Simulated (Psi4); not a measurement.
# InCl (SMILES [Cl][In]): CCSD/def2-TZVPPD (core potential)

What is the vertical singlet–triplet gap of InCl at CCSD/def2-TZVPPD (core potential)? 

The calculation is run with Psi4 1.11.

1 further run of the same task is left out (set aside as unsound or not needed).

**Experimental background.**

These values, all taken from reference works, describe free InCl in the gas phase, not solid indium(I) chloride. In the ¹Σ ground state the bond length is 2.4012 Å [4]. Microwave spectroscopy gives Bₑ = 0.1090580 cm⁻¹ for ¹¹⁵In³⁵Cl in the X ¹Σ⁺ state [3], which corresponds to the same bond length. The harmonic wavenumber ωₑ of that state, from electronic band spectra, is 317.4 cm⁻¹ [3], to be compared with a computed harmonic value. In the excited A ³Π₀⁺ state the bond is shorter and stiffer: band spectra give rₑ = 2.333 Å, Bₑ = 0.1155 cm⁻¹ and ωₑ = 340.3 cm⁻¹ [3].

The dissociation energy D₀ of ¹¹⁵In³⁵Cl is given as 428 kJ/mol [1] and, from thermochemical data with spectroscopic evidence, as 4.44 eV [3], which is the same energy in other units. Another compilation gives 435 kJ/mol for the bond strength [2]. The difference of 7 kJ/mol is smaller than the effect of spin-orbit coupling, which lowers the separated atoms, chiefly indium, more than the molecule. A calculation that omits it overestimates the dissociation energy by roughly 20 kJ/mol (0.2 eV), before any other error.

The first ionisation energy is listed as 9.51 eV, a value that its source marks as less certain [6], while photoelectron spectroscopy gives a vertical value of 9.75 eV [3]. The latter is the one to set beside an energy difference computed at the geometry of the neutral molecule. In the ultraviolet, molecular absorption spectrometry uses a wavelength of 267.2 nm [5].

Microwave spectroscopy gives nuclear quadrupole coupling constants e²Qq of −657 MHz at indium and −13.7 MHz at chlorine [7]. A second compilation lists 657.48 MHz for ¹¹⁵In [8], which matches the microwave result in magnitude but not in sign, and is best read as a magnitude. The chlorine coupling is far weaker than in a free chlorine atom, as expected for a strongly ionic bond.

Sources

[1] a printed reference work, on Group 13 diatomic hydrides and halides
[2] a printed reference work, on melting points, boiling points and bond dissociation energies
[3] a printed reference work, on spectroscopic constants of diatomic indium halides
[4] a printed reference work, on bond properties of heteronuclear diatomic molecules
[5] a printed reference work, on molecular absorption spectrometry of diatomic metal halides
[6] a printed reference work, on gas-phase ionization energies and ion thermochemistry of chlorine compounds
[7] a printed reference work, on nuclear quadrupole coupling in group III compounds
[8] a printed reference work, on nuclear quadrupole resonance data for metal compounds

This is context; the session makes no direct comparison.

## (1) The molecule

InCl: 2 atoms, total charge 0, spin state singlet. As SMILES, `[Cl][In]`. Geometry: relaxed at PBE0-D4/def2-TZVP.

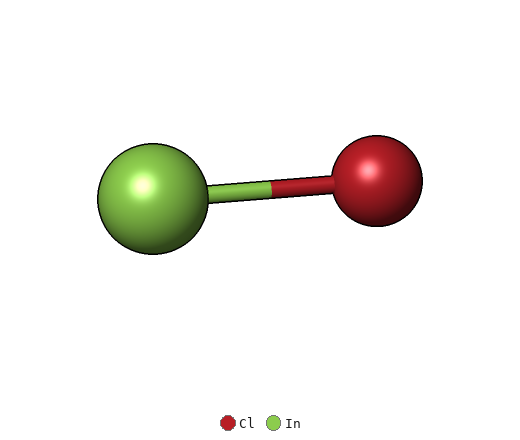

The structure, seen from a chosen angle (chlorine red, indium green).

## (2) A single-point energy at CCSD/def2-TZVPPD (core potential)

clin.json reads:

```json
{
  "schema_name": "qcschema_input",
  "schema_version": 1,
  "molecule": {
    "schema_name": "qcschema_molecule",
    "schema_version": 2,
    "symbols": ["Cl", "In"],
    "geometry": [0.0, 0.0, -0.02632388, 0.0, 0.0, 4.53456791],
    "molecular_charge": 0,
    "molecular_multiplicity": 1,
    "fix_symmetry": "c1",
    "fix_com": true,
    "fix_orientation": true
  },
  "driver": "energy",
  "model": {
    "method": "ccsd",
    "basis": "def2-TZVPPD"
  },
  "keywords": {
    "puream": true,
    "e_convergence": 1e-09,
    "d_convergence": 1e-08,
    "scf_type": "pk",
    "num_frozen_docc": 9
  }
}
```

Started as:

```bash
$ psi4 --qcschema clin.json -n 1 --memory 1600MB
```

stdout, cut to the lines that bear on the results:

```text
[...]
    !!!  WARNING: ECP capability is in beta. Please check occupations closely.  !!!
[...]
  Running in c1 symmetry.
[...]
  Nuclear repulsion =   78.274165763533730
[...]
  Multiplicity = 1
[...]
  Nalpha       = 19
  Nbeta        = 19
[...]
    Number of basis functions: 107
[...]
   @RHF iter   1:  -648.73587781696369   -1.08297e+00   4.07914e-03 DIIS/ADIIS
[...]
   @RHF iter  11:  -648.81257230904782   -8.86757e-12   4.64018e-09 DIIS
[...]
    Orbital Energies [Eh]
    ---------------------
    Doubly Occupied:
       1A   -104.777649     2A    -10.506297     3A     -7.972651
       4A     -7.972082     5A     -7.972082     6A     -5.398442
       7A     -3.653616     8A     -3.653616     9A     -3.647857
      10A     -1.062297    11A     -1.040203    12A     -1.040203
      13A     -1.034326    14A     -1.034326    15A     -0.998072
      16A     -0.503462    17A     -0.424477    18A     -0.424477
      19A     -0.339196
[...]
  @RHF Final Energy:  -648.81257230904782
   => Energetics <=
    Nuclear Repulsion Energy =             78.2741657635337305
    One-Electron Energy =               -1127.2628203166061667
    Two-Electron Energy =                 400.1760822440245420
    Total Energy =                       -648.8125723090478232
[...]
 Multipole Moments:
 ------------------------------------------------------------------------------------
     Multipole            Electronic (a.u.)      Nuclear  (a.u.)        Total (a.u.)
 ------------------------------------------------------------------------------------
 L = 1.  Multiply by 2.5417464519 to convert [e a0] to [Debye]
 Dipole X            :         -0.0000000            0.0000000           -0.0000000
 Dipole Y            :         -0.0000000            0.0000000           -0.0000000
 Dipole Z            :        -93.3927184           94.7784201            1.3857018
 Magnitude           :                                                    1.3857018
[...]
      * MP2 total energy                      = -649.269019136620159
[...]
      * CCSD total energy                     = -649.277639448319519
[...]
```

The result, in JSON:

```text
{
 "driver": "energy",
 "model": {
  "method": "ccsd",
  "basis": "def2-TZVPPD"
 },
 "success": true,
 "return_result": -649.2776394483195,
 "properties": {
  "calcinfo_nbasis": 107,
  "calcinfo_nmo": 107,
  "calcinfo_nalpha": 19,
  "calcinfo_nbeta": 19,
  "calcinfo_natom": 2,
  "nuclear_repulsion_energy": 78.27416576353373,
  "return_energy": -649.2776394483195,
  "scf_one_electron_energy": -1127.2628203166062,
  "scf_two_electron_energy": 400.17608224402454,
  "scf_dipole_moment": [-2.5344644400925144e-08, -1.7048592794668227e-08, 1.3857017919500265],
  "scf_total_energy": -648.8125723090478,
  "scf_iterations": 11,
  "mp2_same_spin_correlation_energy": -0.14091225880481556,
  "mp2_opposite_spin_correlation_energy": -0.31553456876237923,
  "mp2_singles_energy": -3.622724414424688e-27,
  "mp2_doubles_energy": -0.4564468275671948,
  "mp2_correlation_energy": -0.4564468275671948,
  "mp2_total_energy": -649.2690191366202,
  "ccsd_same_spin_correlation_energy": -0.13005656463105164,
  "ccsd_opposite_spin_correlation_energy": -0.33501057463547823,
  "ccsd_singles_energy": 0.0,
  "ccsd_doubles_energy": -0.46506713926652987,
  "ccsd_correlation_energy": -0.4650671392665302,
  "ccsd_total_energy": -649.2776394483195,
  "ccsd_iterations": 16
 }
}
```

Run time: 24 s. Hardware: 1 thread of Intel Xeon 6975P-C (Granite Rapids), shared host; peak memory 1.1 GiB.

## (3) The triplet, same level

input.dat reads:

```
memory 1.6 GB

molecule molecule1 {
  0 3
  Cl
  In 1 R2

  R2 = 2.41352
  symmetry c1
  no_reorient
  no_com
}

set basis def2-TZVPPD
set reference uhf
set puream true
set e_convergence 1e-09
set d_convergence 1e-08
set scf_type pk
set num_frozen_docc 9
set maxiter 100

e_tot = energy('ccsd')
```

Started as:

```bash
$ psi4 input.dat output.dat -n 1
```

output.dat, cut to the lines that bear on the results:

```text
[...]
    !!!  WARNING: ECP capability is in beta. Please check occupations closely.  !!!
[...]
  Running in c1 symmetry.
[...]
  Nuclear repulsion =   78.274165620831809
[...]
  Multiplicity = 3
[...]
  Nalpha       = 20
  Nbeta        = 18
[...]
    Number of basis functions: 107
[...]
   @UHF iter   1:  -648.64732849419920   -9.91788e-01   3.78241e-03 DIIS/ADIIS
[...]
   @UHF iter  13:  -648.71762580955249   -3.11502e-11   9.13468e-09 DIIS
[...]
   @S^2 Observed:                2.009975031E+00
[...]
    Orbital Energies [Eh]
    ---------------------
    Alpha Occupied:
       1A   -104.810255     2A    -10.537293     3A     -8.007847
       4A     -8.002908     5A     -8.002144     6A     -5.432522
       7A     -3.689438     8A     -3.684109     9A     -3.683690
      10A     -1.097734    11A     -1.074598    12A     -1.071600
      13A     -1.071384    14A     -1.066563    15A     -1.033108
      16A     -0.553897    17A     -0.454614    18A     -0.447510
      19A     -0.419672    20A     -0.239136
    Alpha Virtual:
      21A     -0.010558    22A      0.041301    23A      0.043654
      24A      0.087983    25A      0.088277    26A      0.089925
[...]
  @UHF Final Energy:  -648.71762580955249
   => Energetics <=
    Nuclear Repulsion Energy =             78.2741656208318091
    One-Electron Energy =               -1126.0848624716848008
    Two-Electron Energy =                 399.0930710413005045
    Total Energy =                       -648.7176258095524872
  UHF NO Occupations:
  HONO-2 :   18  A 1.9966913
  HONO-1 :   19  A 1.0000000
[...]
 Multipole Moments:
 ------------------------------------------------------------------------------------
     Multipole            Electronic (a.u.)      Nuclear  (a.u.)        Total (a.u.)
 ------------------------------------------------------------------------------------
 L = 1.  Multiply by 2.5417464519 to convert [e a0] to [Debye]
 Dipole X            :         -0.0000000            0.0000000           -0.0000000
 Dipole Y            :         -0.0000001            0.0000000           -0.0000001
 Dipole Z            :         38.3566974          -37.0969316            1.2597658
 Magnitude           :                                                    1.2597658
[...]
      * MP2 total energy                      = -649.136147401209314
[...]
      * CCSD total energy                     = -649.150680949657044
[...]
```

Run time: 2.4 min. Hardware: 1 thread of Intel Xeon 6975P-C (Granite Rapids), shared host; peak memory 1.2 GiB.

## (4) What came out

At CCSD/def2-TZVPPD (core potential), 9 core orbitals frozen:

```
                                                           quantity          value
                                              singlet: total energy  -649.27764 Eh
                       singlet: HOMO energy (Hartree–Fock orbitals)       -9.23 eV
                       singlet: LUMO energy (Hartree–Fock orbitals)        0.38 eV
                     singlet: HOMO–LUMO gap (Hartree–Fock orbitals)        9.61 eV
               singlet: correlation energy (9 core orbitals frozen)     -465.1 mEh
                                             singlet: T1 diagnostic          0.015
                                              triplet: total energy  -649.15068 Eh
triplet: HOMO energy (Hartree–Fock orbitals) (highest over α and β)       -6.51 eV
 triplet: LUMO energy (Hartree–Fock orbitals) (lowest over α and β)       -1.65 eV
               triplet: correlation energy (9 core orbitals frozen)     -433.1 mEh
                         triplet: ⟨S²⟩ of the reference determinant          2.010
                                             triplet: T1 diagnostic          0.031
                   vertical energy of the triplet above the singlet       3.455 eV
```

In words: At this shape the triplet lies 3.45 eV (80 kcal/mol) above the singlet.
